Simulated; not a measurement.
# Ge, Ge65 defect cell: relaxing cell and atoms, single point and relaxing the atoms, part 2 of 3

Aim: for Ge, Ge65 defect cell, 5 runs in a chain (relaxing cell and atoms, single point and relaxing the atoms).

DFT PBE, scalar-relativistic, plane waves, PAW. Earlier steps stand in the parts before.

## 3. Single point

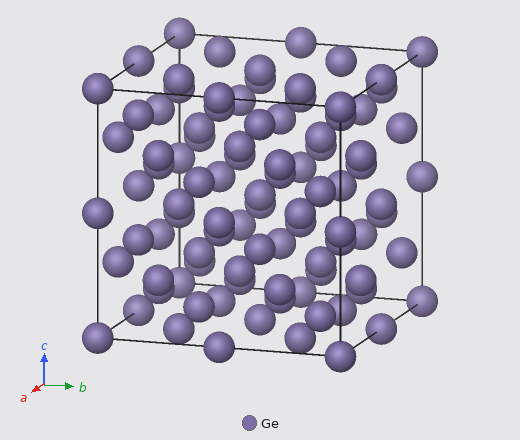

The structure of this step (germanium purple).

It takes the final geometry of step 2: a supercell is built.

Contents of input.yaml:

```yaml
crystal:
  lattice:
    - [11.5204676306, 0.0, 0.0]
    - [0.0, 11.5204676306, 0.0]
    - [0.0, 0.0, 11.5204676306]
  atoms:
    - { symbol: Ge, position: [0.75, 0.0, 0.25] }
    - { symbol: Ge, position: [0.0, 0.25, 0.25] }
    - { symbol: Ge, position: [0.0, 0.0, 0.5] }
    - { symbol: Ge, position: [0.25, 0.0, 0.25] }
    - { symbol: Ge, position: [0.5, 0.25, 0.25] }
    - { symbol: Ge, position: [0.75, 0.5, 0.25] }
    - { symbol: Ge, position: [0.0, 0.75, 0.25] }
    - { symbol: Ge, position: [0.5, 0.0, 0.5] }
    - { symbol: Ge, position: [0.75, 0.25, 0.5] }
    - { symbol: Ge, position: [0.0, 0.5, 0.5] }
    - { symbol: Ge, position: [0.75, 0.0, 0.75] }
    - { symbol: Ge, position: [0.0, 0.25, 0.75] }
    - { symbol: Ge, position: [0.0, 0.0, 0.0] }
    - { symbol: Ge, position: [0.25, 0.5, 0.25] }
    - { symbol: Ge, position: [0.5, 0.75, 0.25] }
    - { symbol: Ge, position: [0.25, 0.25, 0.5] }
    - { symbol: Ge, position: [0.5, 0.5, 0.5] }
    - { symbol: Ge, position: [0.75, 0.75, 0.5] }
    - { symbol: Ge, position: [0.25, 0.0, 0.75] }
    - { symbol: Ge, position: [0.5, 0.25, 0.75] }
    - { symbol: Ge, position: [0.75, 0.5, 0.75] }
    - { symbol: Ge, position: [0.0, 0.75, 0.75] }
    - { symbol: Ge, position: [0.5, 0.0, 0.0] }
    - { symbol: Ge, position: [0.75, 0.25, 0.0] }
    - { symbol: Ge, position: [0.0, 0.5, 0.0] }
    - { symbol: Ge, position: [0.25, 0.75, 0.5] }
    - { symbol: Ge, position: [0.25, 0.5, 0.75] }
    - { symbol: Ge, position: [0.5, 0.75, 0.75] }
    - { symbol: Ge, position: [0.25, 0.25, 0.0] }
    - { symbol: Ge, position: [0.5, 0.5, 0.0] }
    - { symbol: Ge, position: [0.75, 0.75, 0.0] }
    - { symbol: Ge, position: [0.25, 0.75, 0.0] }
    - { symbol: Ge, position: [0.625, 0.125, 0.125] }
    - { symbol: Ge, position: [0.875, 0.375, 0.125] }
    - { symbol: Ge, position: [0.875, 0.125, 0.375] }
    - { symbol: Ge, position: [0.125, 0.125, 0.125] }
    - { symbol: Ge, position: [0.375, 0.375, 0.125] }
    - { symbol: Ge, position: [0.625, 0.625, 0.125] }
    - { symbol: Ge, position: [0.875, 0.875, 0.125] }
    - { symbol: Ge, position: [0.375, 0.125, 0.375] }
    - { symbol: Ge, position: [0.625, 0.375, 0.375] }
    - { symbol: Ge, position: [0.875, 0.625, 0.375] }
    - { symbol: Ge, position: [0.625, 0.125, 0.625] }
    - { symbol: Ge, position: [0.875, 0.375, 0.625] }
    - { symbol: Ge, position: [0.875, 0.125, 0.875] }
    - { symbol: Ge, position: [0.125, 0.625, 0.125] }
    - { symbol: Ge, position: [0.375, 0.875, 0.125] }
    - { symbol: Ge, position: [0.125, 0.375, 0.375] }
    - { symbol: Ge, position: [0.375, 0.625, 0.375] }
    - { symbol: Ge, position: [0.625, 0.875, 0.375] }
    - { symbol: Ge, position: [0.125, 0.125, 0.625] }
    - { symbol: Ge, position: [0.375, 0.375, 0.625] }
    - { symbol: Ge, position: [0.625, 0.625, 0.625] }
    - { symbol: Ge, position: [0.875, 0.875, 0.625] }
    - { symbol: Ge, position: [0.375, 0.125, 0.875] }
    - { symbol: Ge, position: [0.625, 0.375, 0.875] }
    - { symbol: Ge, position: [0.875, 0.625, 0.875] }
    - { symbol: Ge, position: [0.125, 0.875, 0.375] }
    - { symbol: Ge, position: [0.125, 0.625, 0.625] }
    - { symbol: Ge, position: [0.375, 0.875, 0.625] }
    - { symbol: Ge, position: [0.125, 0.375, 0.875] }
    - { symbol: Ge, position: [0.375, 0.625, 0.875] }
    - { symbol: Ge, position: [0.625, 0.875, 0.875] }
    - { symbol: Ge, position: [0.125, 0.875, 0.875] }
scf:
  occupations: { method: gaussian, width: 0.01 }
output:
  forces: true
  stress: true
  eigenvalues: true
hamiltonian:
  xc: pbe
kpoints:
  mp_grid: { grid: [3, 3, 3] }
```

Run with:

```bash
> dft run input.yaml --threads 4 --pin off --max-ram 14336MiB --backend cpu --events-out ev --progress --plain --runs-dir out
```

Log (excerpt; [...] marks lines left out):

```text
Warning: RAYON_NUM_THREADS=4 ignored (pool sized by the plan → 4); use --threads N
[...]
Pseudopotentials: kind: paw
Pseudopotential: Ge, paw, valence charge 14, recommended cutoff 420 eV (normal), Ge.paw
Functional definition: PBE
[...]
Crystal: 64 atoms, lattice volume = 1529.010 Å³
Basis set: ecut = 420 eV, 29855 PW (Γ), exchange–correlation on 160×160×160 points (8 copies of the dense FFT grid, shifted against one another)
[...]
  atom   4  Ge     0.00000000    -0.00000000     0.00000000
  atom   5  Ge     0.00000000    -0.00000000    -0.00000000
  atom   6  Ge     0.00000000     0.00000000    -0.00000000
  atom   7  Ge     0.00000000     0.00000000     0.00000000
  atom   8  Ge     0.00000000    -0.00000000    -0.00000000
[...]
--- Stress (GPa, compression-positive) ---
        0.028250       0.000000       0.000000
       -0.000000       0.028250       0.000000
        0.000000      -0.000000       0.028250
  P = ⅓ Tr σ = 0.0283 GPa (0.283 kbar)
--- Band table (eV) ---
[...]
```

Wall time 37 s (4 threads of Intel Xeon 6975P-C (Granite Rapids), shared host); peak memory 11 GiB.

## 4. Relaxing the atoms: Ge65 defect cell

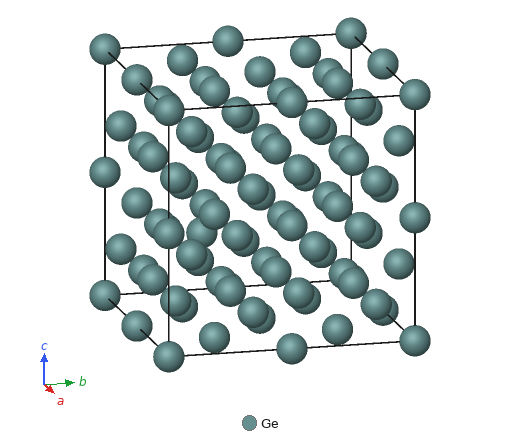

The structure of this step (germanium teal).

It takes the final geometry of step 3: Ge added.

Changes to input.yaml since step 3:

```diff
@@ -70,2 +70,3 @@
     - { symbol: Ge, position: [0.125, 0.875, 0.875] }
+    - { symbol: Ge, position: [0.3125, 0.3125, 0.3125] }
 scf:
@@ -74,3 +75,3 @@
   forces: true
-  stress: true
+  stress: false
   eigenvalues: true
@@ -80 +81,4 @@
   mp_grid: { grid: [3, 3, 3] }
+relax:
+  f_tol: 0.015
+  adjacent_minimum: "off"
```

Run with:

```bash
> dft run input.yaml --threads 4 --pin off --max-ram 14336MiB --backend cpu --events-out ev --progress --plain --runs-dir out
```

Log:

```text
Warning: RAYON_NUM_THREADS=4 ignored (pool sized by the plan → 4); use --threads N
[... 8 set-up lines as earlier in the session ...]
Crystal: 65 atoms, lattice volume = 1529.010 Å³
Basis set: ecut = 420 eV, 29855 PW (Γ), exchange–correlation on 160×160×160 points (8 copies of the dense FFT grid, shifted against one another)
Bands: 546, of which v1, the nominal top of the filled ones, is band 455 counted from 1 (454 counted from 0)
Symmetry: 12 space group operations
Space group: R-3m (ITA 166), of the structure as read, at distance tolerance 1.2e-4 Å
k-points: 6 of 27
[... 6 set-up lines as earlier in the session ...]
SCF iter   1: F=—  HF=-279169.260315 eV  |F-HF|=—  |Δ(HF+E_count)|=         —  Δρ=3.18e-3  dr2=5.24e-1  ethr=1.77e-3  ⟨swp⟩=6.0  Hψ=11637  notcnv=0  defer=9
preconditioner: auto → Resta (q_TF=auto, 2.502 Å⁻¹)  ε∞=2.7  [insulator: Δε(μ)=0.066 eV  Ē_g=22.257 eV  σ=0.010 eV  W_gap=1.00  n_scr=436 (ndim 8)  ℏωp=28.6 eV  f_vac=0.089  D(μ)=0.00/eV (n_scr^D=0)  ε∞_Penn≈2.7]
SCF iter   2: F=—  HF=-279169.154910 eV  |F-HF|=—  |Δ(HF+E_count)|=   1.05e-1  Δρ=1.55e-3  dr2=2.23e-1  ethr=5.76e-5  ⟨swp⟩=3.0  Hψ=4711  notcnv=0  defer=506
preconditioner: auto → LDOS  [insulator: Δε(μ)=0.093 eV  Ē_g=22.237 eV  σ=0.010 eV  W_gap=0.50  n_scr=436 (ndim 8)  ℏωp=28.6 eV  f_vac=0.085  D(μ)=25.40/eV (n_scr^D=146)  ε∞_Penn≈2.7  β→1.0]
SCF iter   3: F=—  HF=-279169.141570 eV  |F-HF|=—  |Δ(HF+E_count)|=   1.33e-2  Δρ=1.13e-3  dr2=8.53e-2  ethr=2.45e-5  ⟨swp⟩=3.2  Hψ=5571  notcnv=0  defer=506
SCF iter   4: F=—  HF=-279169.137115 eV  |F-HF|=—  |Δ(HF+E_count)|=   4.46e-3  Δρ=6.81e-4  dr2=3.85e-2  ethr=9.37e-6  ⟨swp⟩=2.8  Hψ=3854  notcnv=0  defer=506
SCF iter   5: F=—  HF=-279169.131526 eV  |F-HF|=—  |Δ(HF+E_count)|=   5.59e-3  Δρ=2.25e-4  dr2=1.57e-3  ethr=4.23e-6  ⟨swp⟩=2.2  Hψ=3398  notcnv=0  defer=506
SCF iter   6: F=—  HF=-279169.134400 eV  |F-HF|=—  |Δ(HF+E_count)|=   2.87e-3  Δρ=8.65e-5  dr2=1.32e-4  ethr=1.72e-7  ⟨swp⟩=2.0  Hψ=6009  notcnv=0  defer=506
SCF iter   7: F=—  HF=-279169.134453 eV  |F-HF|=—  |Δ(HF+E_count)|=   5.34e-5  Δρ=4.16e-5  dr2=4.53e-5  ethr=1.45e-8  ⟨swp⟩=2.0  Hψ=5503  notcnv=0  defer=506
SCF iter   8: F=—  HF=-279169.134470 eV  |F-HF|=—  |Δ(HF+E_count)|=   1.66e-5  Δρ=1.06e-5  dr2=5.72e-6  ethr=4.98e-9  ⟨swp⟩=2.0  Hψ=3614  notcnv=0  defer=506
SCF iter   9: F=-279169.134471 eV  HF=-279169.134471 eV  |F-HF|=7.47e-8  |Δ(HF+E_count)|=   8.43e-7  Δρ=3.41e-6  dr2=3.17e-7  ethr=6.18e-10  ⟨swp⟩=9.2  Hψ=15327  notcnv=0
SCF 1 converged in 9 iterations: F = -279169.134471 eV  dr2 = 3.17e-7
relax step   1: F+E_penalty+E_count = -279169.13447060 eV  Δ(F+E_penalty+E_count) = +0.000e0 eV  max|allowed force component| = 2.217e0 eV/Å  Δτ_max = 0.0000 Å  (9 SCF iters, dr2 threshold 5.63e-6 eV, accepted)
[... 15 lines left out ...]
relax step   2: F+E_penalty+E_count = -279170.26095027 eV  Δ(F+E_penalty+E_count) = -1.126e0 eV  max|allowed force component| = 5.489e-1 eV/Å  Δτ_max = 0.1315 Å  (10 SCF iters, dr2 threshold 1.00e-4 eV, accepted)
[... 25 lines left out ...]
relax step   4: F+E_penalty+E_count = -279170.38566756 eV  Δ(F+E_penalty+E_count) = -4.324e-3 eV  max|allowed force component| = 1.107e-2 eV/Å  Δτ_max = 0.0184 Å  (11 SCF iters, accepted)
SCF converged after 11 iterations
Free energy (F): -279170.385668 eV
Harris-Foulkes:  -279170.385668 eV  (|F-HF|=1.04e-8)
Internal energy: -279170.384882 eV  (E = F + TS)
E sigma→0 (E₀):  -279170.385275 eV
Entropy (-TS):   -0.000785 eV (-0.012 meV/atom)
Fermi energy:    8.206298 eV
--- Per-component energies (eV) ---
  E_band       = -10099.156253
  E_kinetic    = 7216.689800
  E_local      = -162581.000457  (includes V_loc(G=0)·N_el)
  E_nonlocal   = 27176.581809
  E_hartree    = 71282.746618
  E_xc         = -4900.822362
  E_vxc        = -4183.527994  (∫ρ·V_xc dr)
  E_paw        = -131265.872045  (= ΣΔE_a)
  E_vpaw       = -20293.417015  (= ΣTr[D̂ρ^β])
  E_aug_tail   = 0.022300  (compensation charges beyond the density's cutoff)
  E_ewald      = -86098.730545
  E_smearing   = -0.000785  (= −TS)
  E_closure    = -0.000000  (closes the sum)
  Σ components = -279170.385668   (vs F -279170.385668, Δ=0.00e0)
--- Forces (eV/Å), atoms counted from 1 ---
  atom   1  Ge    -0.00236477     0.00089277    -0.00175098
  atom   2  Ge     0.00575941    -0.00221283    -0.00221283
  atom   3  Ge    -0.00343433    -0.00343433     0.00338013
  atom   4  Ge    -0.00221283     0.00575941    -0.00221283
  atom   5  Ge    -0.00998678     0.00216386     0.00216386
  atom   6  Ge    -0.00027677     0.00172848    -0.00242328
  atom   7  Ge     0.00089277    -0.00236477    -0.00175098
  atom   8  Ge     0.00568090     0.00102034     0.00568090
  atom   9  Ge    -0.00027677    -0.00242328     0.00172848
  atom  10  Ge     0.00102034     0.00568090     0.00568090
  atom  11  Ge     0.00022569     0.00223705     0.00022569
  atom  12  Ge     0.00089277    -0.00175098    -0.00236477
  atom  13  Ge    -0.00241314    -0.00241314    -0.00241314
  atom  14  Ge     0.00216386    -0.00998678     0.00216386
  atom  15  Ge     0.00172848    -0.00027677    -0.00242328
  atom  16  Ge     0.00216386     0.00216386    -0.00998678
  atom  17  Ge    -0.01106977    -0.01106977    -0.01106977
  atom  18  Ge    -0.00349123    -0.00349123     0.00344437
  atom  19  Ge    -0.00175098     0.00089277    -0.00236477
  atom  20  Ge     0.00172848    -0.00242328    -0.00027677
  atom  21  Ge    -0.00349123     0.00344437    -0.00349123
  atom  22  Ge     0.00223705     0.00022569     0.00022569
  atom  23  Ge     0.00338013    -0.00343433    -0.00343433
  atom  24  Ge    -0.00236477    -0.00175098     0.00089277
  atom  25  Ge    -0.00343433     0.00338013    -0.00343433
  atom  26  Ge    -0.00242328    -0.00027677     0.00172848
  atom  27  Ge    -0.00242328     0.00172848    -0.00027677
  atom  28  Ge     0.00344437    -0.00349123    -0.00349123
  atom  29  Ge    -0.00221283    -0.00221283     0.00575941
  atom  30  Ge     0.00568090     0.00568090     0.00102034
  atom  31  Ge     0.00022569     0.00022569     0.00223705
  atom  32  Ge    -0.00175098    -0.00236477     0.00089277
  atom  33  Ge    -0.00102034    -0.00568090    -0.00568090
  atom  34  Ge     0.00027677     0.00242328    -0.00172848
  atom  35  Ge     0.00027677    -0.00172848     0.00242328
  atom  36  Ge     0.01106977     0.01106977     0.01106977
  atom  37  Ge    -0.00216386    -0.00216386     0.00998678
  atom  38  Ge     0.00343433     0.00343433    -0.00338013
  atom  39  Ge     0.00349123     0.00349123    -0.00344437
  atom  40  Ge    -0.00216386     0.00998678    -0.00216386
  atom  41  Ge    -0.00575941     0.00221283     0.00221283
  atom  42  Ge     0.00236477    -0.00089277     0.00175098
  atom  43  Ge     0.00343433    -0.00338013     0.00343433
  atom  44  Ge     0.00236477     0.00175098    -0.00089277
  atom  45  Ge     0.00349123    -0.00344437     0.00349123
  atom  46  Ge    -0.00568090    -0.00102034    -0.00568090
  atom  47  Ge     0.00242328     0.00027677    -0.00172848
  atom  48  Ge     0.00998678    -0.00216386    -0.00216386
  atom  49  Ge     0.00221283    -0.00575941     0.00221283
  atom  50  Ge    -0.00089277     0.00236477     0.00175098
  atom  51  Ge    -0.00568090    -0.00568090    -0.00102034
  atom  52  Ge     0.00221283     0.00221283    -0.00575941
  atom  53  Ge     0.00241314     0.00241314     0.00241314
  atom  54  Ge    -0.00022569    -0.00022569    -0.00223705
  atom  55  Ge     0.00242328    -0.00172848     0.00027677
  atom  56  Ge    -0.00089277     0.00175098     0.00236477
  atom  57  Ge    -0.00022569    -0.00223705    -0.00022569
  atom  58  Ge    -0.00172848     0.00027677     0.00242328
  atom  59  Ge    -0.00338013     0.00343433     0.00343433
  atom  60  Ge     0.00175098     0.00236477    -0.00089277
  atom  61  Ge    -0.00172848     0.00242328     0.00027677
  atom  62  Ge     0.00175098    -0.00089277     0.00236477
  atom  63  Ge    -0.00223705    -0.00022569    -0.00022569
  atom  64  Ge    -0.00344437     0.00349123     0.00349123
  atom  65  Ge    -0.00000000     0.00000000    -0.00000000
  max |Σ_I F_I| component: 1.99e-17 eV/Å
--- Band table (eV; the first three rows and the last of 6) ---
[... 4 lines left out ...]
--- Relaxed structure (4 steps of the walk, 4 accepted, 0 SCFs on fresh bases) ---
  F+E_penalty+E_count = -279170.38566756 eV   max|allowed force component| = 1.107e-2 eV/Å
  atoms:
    - { symbol: Ge, position: [0.7515181767820025, -0.0020702863175222816, 0.250208037229615] }
    - { symbol: Ge, position: [-0.004057673358808081, 0.2505377211473223, 0.2505377211473223] }
    - { symbol: Ge, position: [-0.0027714469366533945, -0.0027714469366533945, 0.4989177726910469] }
    - { symbol: Ge, position: [0.2505377211473223, -0.004057673358808081, 0.2505377211473223] }
    - { symbol: Ge, position: [0.5146561741338493, 0.24550441619876634, 0.24550441619876634] }
    - { symbol: Ge, position: [0.75141917411574, 0.5008513555145253, 0.24996618233110365] }
    - { symbol: Ge, position: [-0.002070286317522281, 0.7515181767820025, 0.250208037229615] }
    - { symbol: Ge, position: [0.5070094648200782, -0.005996825310384932, 0.5070094648200782] }
    - { symbol: Ge, position: [0.75141917411574, 0.24996618233110365, 0.5008513555145253] }
    - { symbol: Ge, position: [-0.005996825310384932, 0.5070094648200782, 0.5070094648200782] }
    - { symbol: Ge, position: [0.7514876495171877, -0.0002971782332900573, 0.7514876495171877] }
    - { symbol: Ge, position: [-0.002070286317522281, 0.250208037229615, 0.7515181767820025] }
    - { symbol: Ge, position: [0.004089652892994507, 0.004089652892994507, 0.004089652892994507] }
    - { symbol: Ge, position: [0.24550441619876634, 0.5146561741338493, 0.24550441619876634] }
    - { symbol: Ge, position: [0.5008513555145253, 0.75141917411574, 0.24996618233110365] }
    - { symbol: Ge, position: [0.24550441619876634, 0.24550441619876634, 0.5146561741338493] }
    - { symbol: Ge, position: [0.4948270650950061, 0.4948270650950061, 0.4948270650950061] }
    - { symbol: Ge, position: [0.7483682509426132, 0.7483682509426132, 0.5010379018307631] }
    - { symbol: Ge, position: [0.250208037229615, -0.002070286317522281, 0.7515181767820025] }
    - { symbol: Ge, position: [0.5008513555145253, 0.24996618233110365, 0.75141917411574] }
    - { symbol: Ge, position: [0.7483682509426132, 0.5010379018307631, 0.7483682509426132] }
    - { symbol: Ge, position: [-0.00029717823329005697, 0.7514876495171877, 0.7514876495171877] }
    - { symbol: Ge, position: [0.4989177726910469, -0.0027714469366533945, -0.0027714469366533945] }
    - { symbol: Ge, position: [0.7515181767820025, 0.250208037229615, -0.0020702863175222808] }
    - { symbol: Ge, position: [-0.0027714469366533945, 0.4989177726910469, -0.0027714469366533945] }
    - { symbol: Ge, position: [0.24996618233110365, 0.75141917411574, 0.5008513555145253] }
    - { symbol: Ge, position: [0.24996618233110365, 0.5008513555145253, 0.75141917411574] }
    - { symbol: Ge, position: [0.5010379018307631, 0.7483682509426132, 0.7483682509426132] }
    - { symbol: Ge, position: [0.2505377211473223, 0.2505377211473223, -0.004057673358808081] }
    - { symbol: Ge, position: [0.5070094648200782, 0.5070094648200782, -0.005996825310384932] }
    - { symbol: Ge, position: [0.7514876495171877, 0.7514876495171877, -0.0002971782332900573] }
    - { symbol: Ge, position: [0.250208037229615, 0.7515181767820025, -0.0020702863175222808] }
    - { symbol: Ge, position: [0.6309968253103849, 0.1179905351799217, 0.1179905351799217] }
    - { symbol: Ge, position: [0.8735808258842598, 0.3750338176688962, 0.12414864448547468] }
    - { symbol: Ge, position: [0.8735808258842598, 0.12414864448547468, 0.3750338176688962] }
    - { symbol: Ge, position: [0.13017293490499382, 0.13017293490499382, 0.13017293490499382] }
    - { symbol: Ge, position: [0.3794955838012336, 0.3794955838012336, 0.11034382586615056] }
    - { symbol: Ge, position: [0.6277714469366533, 0.6277714469366533, 0.12608222730895302] }
    - { symbol: Ge, position: [0.8766317490573867, 0.8766317490573867, 0.12396209816923685] }
    - { symbol: Ge, position: [0.3794955838012336, 0.11034382586615056, 0.3794955838012336] }
    - { symbol: Ge, position: [0.629057673358808, 0.3744622788526776, 0.3744622788526776] }
    - { symbol: Ge, position: [0.8734818232179974, 0.6270702863175222, 0.3747919627703849] }
    - { symbol: Ge, position: [0.6277714469366533, 0.12608222730895302, 0.6277714469366533] }
    - { symbol: Ge, position: [0.8734818232179974, 0.3747919627703849, 0.6270702863175222] }
    - { symbol: Ge, position: [0.8766317490573867, 0.12396209816923685, 0.8766317490573867] }
    - { symbol: Ge, position: [0.1179905351799217, 0.6309968253103849, 0.1179905351799217] }
    - { symbol: Ge, position: [0.3750338176688962, 0.8735808258842598, 0.12414864448547468] }
    - { symbol: Ge, position: [0.11034382586615056, 0.3794955838012336, 0.3794955838012336] }
    - { symbol: Ge, position: [0.3744622788526776, 0.629057673358808, 0.3744622788526776] }
    - { symbol: Ge, position: [0.6270702863175222, 0.8734818232179974, 0.3747919627703849] }
    - { symbol: Ge, position: [0.1179905351799217, 0.1179905351799217, 0.6309968253103849] }
    - { symbol: Ge, position: [0.3744622788526776, 0.3744622788526776, 0.629057673358808] }
    - { symbol: Ge, position: [0.6209103471070054, 0.6209103471070054, 0.6209103471070054] }
    - { symbol: Ge, position: [0.8735123504828122, 0.8735123504828122, 0.62529717823329] }
    - { symbol: Ge, position: [0.3750338176688962, 0.12414864448547468, 0.8735808258842598] }
    - { symbol: Ge, position: [0.6270702863175222, 0.3747919627703849, 0.8734818232179974] }
    - { symbol: Ge, position: [0.8735123504828122, 0.62529717823329, 0.8735123504828122] }
    - { symbol: Ge, position: [0.12414864448547468, 0.8735808258842598, 0.3750338176688962] }
    - { symbol: Ge, position: [0.12608222730895302, 0.6277714469366533, 0.6277714469366533] }
    - { symbol: Ge, position: [0.3747919627703849, 0.8734818232179974, 0.6270702863175222] }
    - { symbol: Ge, position: [0.12414864448547468, 0.3750338176688962, 0.8735808258842598] }
    - { symbol: Ge, position: [0.3747919627703849, 0.6270702863175222, 0.8734818232179974] }
    - { symbol: Ge, position: [0.62529717823329, 0.8735123504828122, 0.8735123504828122] }
    - { symbol: Ge, position: [0.12396209816923685, 0.8766317490573867, 0.8766317490573867] }
    - { symbol: Ge, position: [0.3125, 0.3125, 0.3125] }
```

Wall time 5.2 min (4 threads of Intel Xeon 6975P-C (Granite Rapids), shared host); peak memory 9.2 GiB.

Step by step:

| step | E - E(step 1) (eV/cell) | largest force component (eV/Å) |
| --- | --- | --- |
| 1 | 0.0000 | 2.2169 |
| 2 | -1.1265 | 0.5489 |
| 3 | -1.2469 | 0.0367 |
| 4 | -1.2512 | 0.0111 |

Step 1 is the start.

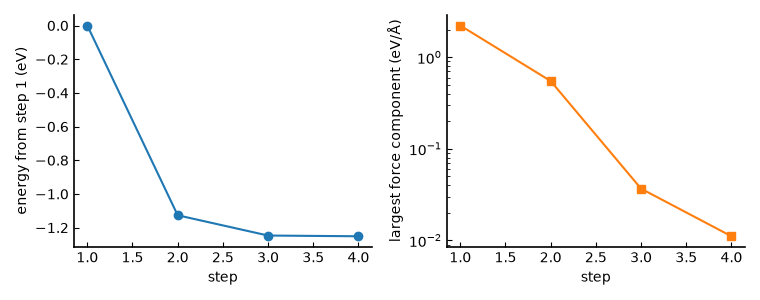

Energy and largest force along the relaxation.

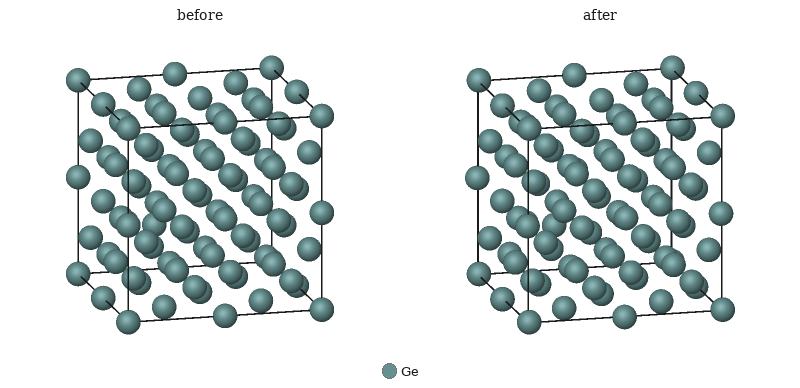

The structure before (left) and after (right) the relaxation, drawn at the same scale.

(Part 2 of 3 ends here.)
